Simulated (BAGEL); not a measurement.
# RI-MP2/def2-SVP (density fitting with svp-jkfit, cc-pvtz-ri for correlation) run of SiH2 (SMILES [H][Si][H])

Aim: the energy difference between two shapes of SiH2 at RI-MP2/def2-SVP (density fitting with svp-jkfit, cc-pvtz-ri for correlation), from 2 runs. 

The results are computed with BAGEL 1.2.2.

8 further runs of the same task are left out: 2 that didn't finish, 6 set aside as unsound or not needed.

**What is known from experiment.**

Silylene is a bent molecule with a singlet ground state, in which silicon keeps a lone pair of largely s character and binds the two hydrogens mainly through its p orbitals, so that the H–Si–H angle lies close to a right angle. Reference works give this angle as 92.5° [1] and, for the effective r₀ structure, 92.1° [4]; the Si–H bond length is given as 0.1516 nm [1].

The compiled rotational constants of the ground vibrational level are A₀ = 8.096 cm⁻¹, B₀ = 7.021 cm⁻¹ and C₀ = 3.700 cm⁻¹ [4]. Zero-point motion lowers them slightly, by roughly 2% or less, from the constants of the static equilibrium geometry.

The lone pair also governs the lowest singlet excitation, Ã ¹B₁ ← X̃¹A₁, which promotes one of its electrons into the empty out-of-plane p orbital. Laser-induced fluorescence in silane or disilane plasmas uses excitation at 580 nm [5]. This wavelength pumps a single vibronic band, and is neither an absorption maximum nor a vertical excitation energy.

For the energy of forming the molecule from the elements, a reference work gives an enthalpy of 273 ± 2 kJ/mol for the singlet at 298 K [3]. Older compiled values are lower: kinetic work is quoted at 243, 248, 254 ± 5 and 256 ± 5 kJ/mol [1], and another compilation gives 245.2 ± 15 kJ/mol at 298 K [2]. Later work supports a value near 273 kJ/mol, which is therefore the one to set beside a calculation. The comparison requires the singlet state, since the triplet lies well above it. As compiled figures, these values suit a general check of structure and energetics better than a fine test of method.

Sources

[1] a printed reference work, on structures and heats of formation of silylenes
[2] a printed reference work, on heats of formation of free radicals
[3] a printed reference work, on enthalpies of formation of free radicals
[4] a printed reference work, on rotational constants and geometry of small molecules
[5] a printed reference work, on laser-induced fluorescence detection of plasma species

The runs below aren't set against these values.

**1. The molecule**

SiH2: 3 atoms, total charge 0, spin state singlet. As SMILES, `[H][Si][H]`. The coordinates come from a GFN2-xTB relaxation.

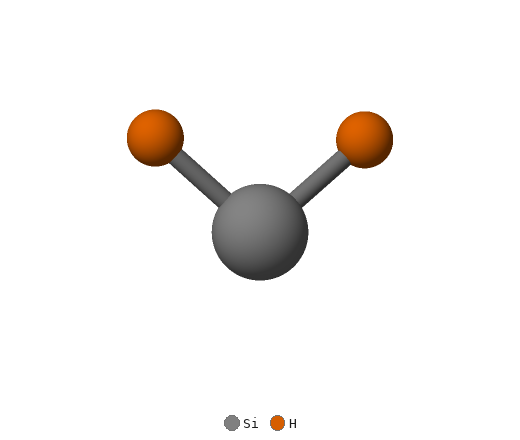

The structure, seen from a chosen angle (silicon grey, hydrogen orange).

**2. Energy and forces at RI-MP2/def2-SVP (density fitting with svp-jkfit, cc-pvtz-ri for correlation)**

File mp2.json:

```json
{ "bagel" : [

{
  "title" : "molecule",
  "basis" : "svp",
  "df_basis" : "svp-jkfit",
  "angstrom" : false,
  "geometry" : [
    { "atom" : "Si", "xyz" : [  0.00986437, -0.01542017, -1.23909342 ] },
    { "atom" : "H", "xyz" : [  2.09803064, -0.03781342,  0.63761249 ] },
    { "atom" : "H", "xyz" : [ -2.10789501,  0.05323358,  0.60148093 ] }
  ]
},
{
  "title" : "force",
  "method" : [
    {
      "title" : "mp2",
      "ncore" : 5,
      "aux_basis" : "cc-pvtz-ri"
    }
  ]
}

]}
```

Started as:

```console
$ BAGEL_NUM_THREADS=1 BAGEL mp2.json > mp2.out
```

Output:

```text
* using 1 threads per process

  ===============================================================
  ===============================================================

  *** Geometry ***

  { "atom" : "Si", "xyz" : [      0.009864,     -0.015420,     -1.239093 ] },
  { "atom" : "H", "xyz" : [      2.098031,     -0.037813,      0.637612 ] },
  { "atom" : "H", "xyz" : [     -2.107895,      0.053234,      0.601481 ] },

  Number of auxiliary basis functions:      164

  Since a DF basis is specified, we compute 2- and 3-index integrals:
    o Being stored without compression. Storage requirement is 0.001 GB

  Number of basis functions:       28
  Number of electrons      :       16

    * METHOD: MOLECULE                             0.02

  The gradients will be computed analytically.

  *** RHF ***

  === Nuclear Repulsion ===
    10.2121888363

      * DIIS with orbital gradients will be used.

  === RHF iteration (svp) ===
      0       -289.91007375          0.01058283           0.00
      1       -289.92318504          0.00259877           0.00
      2       -289.92439560          0.00044611           0.00
      3       -289.92444536          0.00009258           0.00
      4       -289.92444874          0.00001662           0.00
      5       -289.92444883          0.00000148           0.00
      6       -289.92444883          0.00000029           0.00
      7       -289.92444883          0.00000006           0.00
      8       -289.92444883          0.00000001           0.00
    * SCF iteration converged.

    * Permanent dipole moment:
           (    0.002466,    -0.003130,    -0.250711) a.u.

  === DF-MP2 calculation ===

    * freezing 5 orbitals
  Number of auxiliary basis functions:      182

  Since a DF basis is specified, we compute 2- and 3-index integrals:
    o Being stored without compression. Storage requirement is 0.001 GB

  Number of basis functions:       28
  Number of electrons      :       16

      MP2 correlation energy:   -0.0865808081

    * Permanent dipole moment: MP2 unrelaxed
           (    0.002414,    -0.003059,    -0.244983) a.u.

  === Z-vector iteration ===

      0     0.00018303138659           0.00
      1     0.00003417015895           0.00
      2     0.00000570939560           0.00
      3     0.00000078489712           0.00
      4     0.00000011567212           0.00
      5     0.00000001739539           0.00
      6     0.00000000196363           0.00

    * Permanent dipole moment: MP2 relaxed
           (    0.002197,    -0.002773,    -0.222106) a.u.

  * Nuclear energy gradient

    o Atom   0
        x         -0.0003115299
        y          0.0002574645
        z          0.0204283919
    o Atom   1
        x         -0.0042721342
        y         -0.0000320727
        z         -0.0101864340
    o Atom   2
        x          0.0045836641
        y         -0.0002253919
        z         -0.0102419579

    * METHOD: FORCE                                0.24

  ===============================================================
```

Run time: 0.4 s. Hardware: 1 thread of Arm Neoverse V1, shared host.

**3. The distorted shape at the same level**

File input.json:

```json
{ "bagel": [

{
  "title": "molecule",
  "basis": "svp",
  "df_basis": "svp-jkfit",
  "angstrom": false,
  "geometry": [
    { "atom": "Si", "xyz": [ -0.01163126,  0.11735577, -1.24631973 ] },
    { "atom": "H", "xyz": [  2.02668214, -0.04858486,  0.72848942 ] },
    { "atom": "H", "xyz": [ -2.14801578,  0.03769626,  0.63358549 ] }
  ]
},
{
  "title": "force",
  "method": [
    {
      "title": "mp2",
      "ncore": 5,
      "aux_basis": "cc-pvtz-ri"
    }
  ]
}

]}
```

Started as:

```console
$ BAGEL_NUM_THREADS=1 BAGEL input.json > input.out
```

Output:

```text
* using 1 threads per process

  ===============================================================
  ===============================================================

  *** Geometry ***

  { "atom" : "Si", "xyz" : [     -0.011631,      0.117356,     -1.246320 ] },
  { "atom" : "H", "xyz" : [      2.026682,     -0.048585,      0.728489 ] },
  { "atom" : "H", "xyz" : [     -2.148016,      0.037696,      0.633585 ] },

  Number of auxiliary basis functions:      164

  Since a DF basis is specified, we compute 2- and 3-index integrals:
    o Being stored without compression. Storage requirement is 0.001 GB

  Number of basis functions:       28
  Number of electrons      :       16

    * METHOD: MOLECULE                             0.02

  The gradients will be computed analytically.

  *** RHF ***

  === Nuclear Repulsion ===
    10.0816836032

      * DIIS with orbital gradients will be used.

  === RHF iteration (svp) ===
      0       -289.91076454          0.01045534           0.00
      1       -289.92397356          0.00254968           0.00
      2       -289.92518622          0.00046490           0.00
      3       -289.92524109          0.00009565           0.00
      4       -289.92524462          0.00001736           0.00
      5       -289.92524471          0.00000144           0.00
      6       -289.92524471          0.00000026           0.00
      7       -289.92524471          0.00000006           0.00
      8       -289.92524471          0.00000001           0.00
    * SCF iteration converged.

    * Permanent dipole moment:
           (    0.003013,     0.012161,    -0.190316) a.u.

  === DF-MP2 calculation ===

    * freezing 5 orbitals
  Number of auxiliary basis functions:      182

  Since a DF basis is specified, we compute 2- and 3-index integrals:
    o Being stored without compression. Storage requirement is 0.001 GB

  Number of basis functions:       28
  Number of electrons      :       16

      MP2 correlation energy:   -0.0867245127

    * Permanent dipole moment: MP2 unrelaxed
           (    0.002919,     0.011856,    -0.185542) a.u.

  === Z-vector iteration ===

      0     0.00018755295645           0.00
      1     0.00003581861563           0.00
      2     0.00000597870572           0.00
      3     0.00000079810220           0.00
      4     0.00000011442109           0.00
      5     0.00000001730816           0.00
      6     0.00000000196898           0.00

    * Permanent dipole moment: MP2 relaxed
           (    0.002536,     0.010531,    -0.164788) a.u.

  * Nuclear energy gradient

    o Atom   0
        x          0.0003237702
        y         -0.0004946479
        z          0.0076075817
    o Atom   1
        x         -0.0011905374
        y          0.0002839176
        z         -0.0040660093
    o Atom   2
        x          0.0008667672
        y          0.0002107303
        z         -0.0035415724

    * METHOD: FORCE                                0.24

  ===============================================================
```

It took 0.4 s on 1 thread of Arm Neoverse V1, shared host.

**4. Summary of results**

At RI-MP2/def2-SVP (density fitting with svp-jkfit, cc-pvtz-ri for correlation), 5 core orbitals frozen:

| quantity | value |
| --- | --- |
| first shape: total energy | -290.01103 Eh |
| first shape: dipole moment (of the density that the program reports) | 0.56 D |
| first shape: correlation energy (5 core orbitals frozen) | -86.6 mEh |
| first shape: largest force on an atom | 1.051 eV/Å |
| distorted shape: total energy | -290.01197 Eh |
| distorted shape: dipole moment (of the density that the program reports) | 0.42 D |
| distorted shape: correlation energy (5 core orbitals frozen) | -86.7 mEh |
| distorted shape: largest force on an atom | 0.392 eV/Å |
| energy change with the atoms displaced | -0.026 eV |

What this shows: With the atoms displaced the energy falls by 0.03 eV (0.6 kcal/mol). The first shape isn't relaxed at this level, so the change isn't measured from a minimum. The largest force (first shape) is 1.05 eV/Å: the shape isn't a stationary point for this species at this level.
